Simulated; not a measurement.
# HF/STO-3G run of AsH3 (SMILES [AsH3])

What is the vertical ionisation energy of AsH3 at HF/STO-3G? 

The calculation is run with an electronic-structure code.

35 further runs of the same task are left out: 1 that didn't finish, 34 set aside as unsound or not needed.

**Experimental background.**

The values below, all compiled in reference works, refer to gaseous AsH₃ unless AsD₃ is named. The equilibrium As–H distance from microwave and infrared spectroscopy is 1.511 Å, with an equilibrium H–As–H angle of 92.1° [7]; this geometry is the direct counterpart of an optimised structure. Other compiled distances are 152 pm [6] and 1.5192 ± 0.002 Å, the latter being the lower end of a reported range [5]. Other values for the angle are 91.8° [8] and 91.6° [9]. A rotational constant of 3.723 cm⁻¹ is also listed [15], but it is an old value and lies below the usual B₀, near 3.75 cm⁻¹. The dipole moment is given as 0.22 D [13], which agrees with the usual value, and as 0.20 D [14], which is slightly low. The ⁷⁵As quadrupole coupling constant e²Qq is −160.1 ± 0.4 MHz in AsH₃ and −165.9 ± 0.4 MHz in AsD₃ [13]. Both are old values, and later work on AsH₃ gives a magnitude larger by roughly 2 to 3 MHz, well outside the quoted uncertainty.

The fundamentals of AsH₃ are listed as ν₁ = 2116, ν₂ = 905, ν₃ = 2123 and ν₄ = 1003 cm⁻¹ [13]. A second set, from infrared and Raman spectra of the gas, has ν₁ = 2122, ν₂ = 906 and ν₄ = 1005 cm⁻¹ [12]. For ν₁ the lower value is the closer to modern work, while both values of ν₄ are a few cm⁻¹ too high. For AsD₃ the fundamentals are ν₁ = 1523, ν₂ = 660, ν₃ = 1529 and ν₄ = 714 cm⁻¹ [13]. Anharmonicity matters most for the stretches: harmonic frequencies should lie above the observed ones by roughly 90 cm⁻¹ in AsH₃ and by about half as much in AsD₃. Ultraviolet photoelectron spectroscopy gives two sets of energies for ionisation from the 2a₁ orbital, which leaves the ion in its ²A₁ state. The adiabatic values are 9.89 ± 0.01 and 10.06 ± 0.03 eV, and the vertical ones 10.51 ± 0.01 and 10.58 ± 0.02 eV [11]. The adiabatic pair thus differs by 0.17 eV, far more than the stated uncertainties. For the ²E ion state the adiabatic and vertical energies are 11.9 ± 0.1 and 12.9 ± 0.1 eV [11]. The ultraviolet absorption of the neutral molecule has a maximum at 183 nm [10]. The enthalpy of formation from the elements at 298 K is 15.88 kcal/mol [1], also given as 15.9 kcal/mol [2]; at 0 K it is 17.70 kcal/mol [3]. The standard molar entropy at 298.15 K is 222.78 J/(mol K) [4]. The dissociation energy of the H₂As–H bond is listed as 319.2 kJ/mol [10], which is best read as a bond enthalpy near room temperature. A static well depth would be higher by roughly 20 kJ/mol, mainly because zero-point energy is lost when the bond breaks.

Sources

[1] a printed reference work, on standard thermochemical properties of inorganic compounds
[2] a printed reference work, on standard thermodynamic properties of elements and inorganic compounds
[3] a printed reference work, on standard thermochemical data for arsenic and barium compounds
[4] a printed reference work, on thermodynamic functions of common elements and compounds
[5] a printed reference work, on bonding and structure of organoarsenic and organoantimony compounds
[6] a printed reference work, on bonding and hybridisation in main-group hydrides
[7] a printed reference work, on gas-phase structures of small inorganic molecules
[8] a printed reference work, on bond lengths and angles of gas-phase molecules
[9] a printed reference work, on XH stretching frequencies of simple hydrides
[10] a printed reference work, on structure and properties of AH3 type molecules
[11] a printed reference work, on ultraviolet photoelectron ionization energies of small molecules
[12] a printed reference work, on spectroscopy and analysis of organoarsenic and related compounds
[13] a printed reference work, on properties of arsenic, antimony and bismuth trihydrides
[14] a printed reference work, on dipole moments and liquid properties of inorganic substances
[15] a printed reference work, on rotational constants and geometries of four-atomic molecules

This is context; the session makes no direct comparison.

### Step 1. Starting point

AsH3 has 4 atoms, charge 0, and is taken as a singlet. SMILES: `[AsH3]`. The coordinates come from a PBE0-D4/def2-TZVP relaxation.

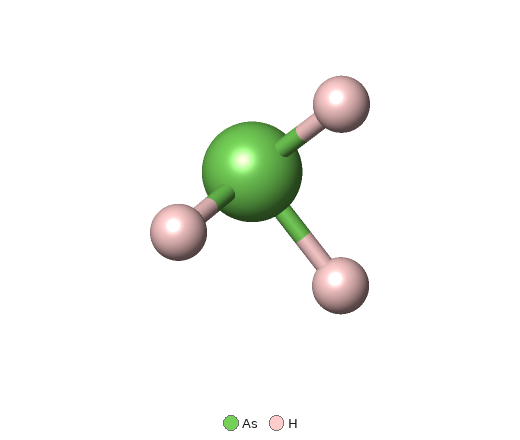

Viewed from a chosen angle; arsenic green, hydrogen pink.

### Step 2. The energy at HF/STO-3G

run.yaml reads:

```yaml
basis:
  gaussian: {orbitals: STO-3G}
crystal:
  periodic: [false, false, false]
  atoms:
    - {symbol: As, position_ang: [-0.215800, 0.487600, -0.346000]}
    - {symbol: H, position_ang: [0.349900, 0.630300, 1.059400]}
    - {symbol: H, position_ang: [-1.068000, -0.705500, 0.061100]}
    - {symbol: H, position_ang: [0.933900, -0.412500, -0.774500]}
hamiltonian: {xc: hf}
accuracy: high
output: {orbitals: {seedname: orbitals}}
```

On the command line:

```
$ dft run run.yaml --threads 1 --pin off --max-ram 3480MiB --events-out events.jsonl --progress --plain --runs-dir runs
```

What it wrote:

```text
Warning: RAYON_NUM_THREADS=1 ignored (pool sized by the plan → 1); use --threads N
Functional definition: HF
  name "HF"
  exchange = exact_x
  correlation = 0
262 factors; integrals over basis functions are off by at most 1.8e-8 eV
mean field evaluation 1: about -60164.4741 eV, gradient 4.8e0 eV
mean field evaluation 2: about -60164.4822 eV, gradient 4.8e0 eV
mean field evaluation 4: about -60164.5922 eV, gradient 1.9e-1 eV
mean field evaluation 8: about -60164.5924 eV, gradient 6.4e-6 eV
mean field -60164.59239043 eV, -2211.0079893230 hartree, gradient 1.3e-8 eV, S^2 0.000000; 0 other end points of the search recorded, 0 dependent functions left out
reference -60164.59239043 eV, -2211.0079893230 hartree; 18, 18 occupied and 3, 3 virtual orbitals, 262 factors
Total energy: -60164.59239043 eV, -2211.0079893230 hartree
```

Run time: 0.2 s. Hardware: 1 thread of Intel Xeon Platinum 8175M at 2.50GHz (Skylake/Cascade Lake), shared host.

### Step 3. The doublet cation

input.yaml reads:

```yaml
crystal:
  periodic: [false, false, false]
  atoms:
    - {symbol: As, position_ang: [-0.215800, 0.487600, -0.346000]}
    - {symbol: H, position_ang: [0.349900, 0.630300, 1.059400]}
    - {symbol: H, position_ang: [-1.068000, -0.705500, 0.061100]}
    - {symbol: H, position_ang: [0.933900, -0.412500, -0.774500]}
basis:
  gaussian:
    orbitals: STO-3G
total_charge: 1
magnetization:
  spin_polarized: true
  initial_magnetization: 1
hamiltonian:
  xc: hf
accuracy: high
output: {orbitals: {seedname: orbitals}}
```

On the command line:

```
$ dft run input.yaml --threads 1 --pin off --max-ram 3480MiB --events-out events.jsonl --progress --plain --runs-dir runs
```

What it wrote:

```text
Warning: RAYON_NUM_THREADS=1 ignored (pool sized by the plan → 1); use --threads N
Functional definition: HF
  name "HF"
  exchange = exact_x
  correlation = 0
261 factors; integrals over basis functions are off by at most 1.8e-8 eV
mean field evaluation 1: about -60157.0814 eV, gradient 3.0e0 eV
mean field evaluation 2: about -60157.0862 eV, gradient 3.0e0 eV
mean field evaluation 4: about -60157.2088 eV, gradient 4.1e-1 eV
mean field evaluation 8: about -60157.2162 eV, gradient 1.3e-7 eV
mean field -60157.21621032 eV, -2210.7369197034 hartree, gradient 3.8e-8 eV, S^2 0.753591; 0 other end points of the search recorded, 0 dependent functions left out
reference -60157.21621032 eV, -2210.7369197034 hartree; 18, 17 occupied and 3, 4 virtual orbitals, 261 factors
Total energy: -60157.21621032 eV, -2210.7369197034 hartree
```

It took 0.39 s on 1 thread of Intel Xeon Platinum 8175M at 2.50GHz (Skylake/Cascade Lake), shared host.

### Step 4. Summary of results

Level: HF/STO-3G.

```
                                          quantity           value
                        singlet AsH3: total energy  -2211.00799 Eh
                         singlet AsH3: HOMO energy        -7.91 eV
                         singlet AsH3: LUMO energy        11.10 eV
                       singlet AsH3: HOMO–LUMO gap        19.01 eV
                      doublet cation: total energy  -2210.73692 Eh
doublet cation: HOMO energy (highest over α and β)       -19.28 eV
 doublet cation: LUMO energy (lowest over α and β)        -6.83 eV
                              doublet cation: ⟨S²⟩           0.754
vertical ionisation energy (to the doublet cation)        7.376 eV
```

**Reading.** The vertical ionisation energy comes to 7.38 eV (712 kJ/mol). −ε(HOMO) before ionisation, 7.91 eV, is 0.53 eV above this ionisation energy. In a minimal basis such a difference can be off by several eV, whatever the method.
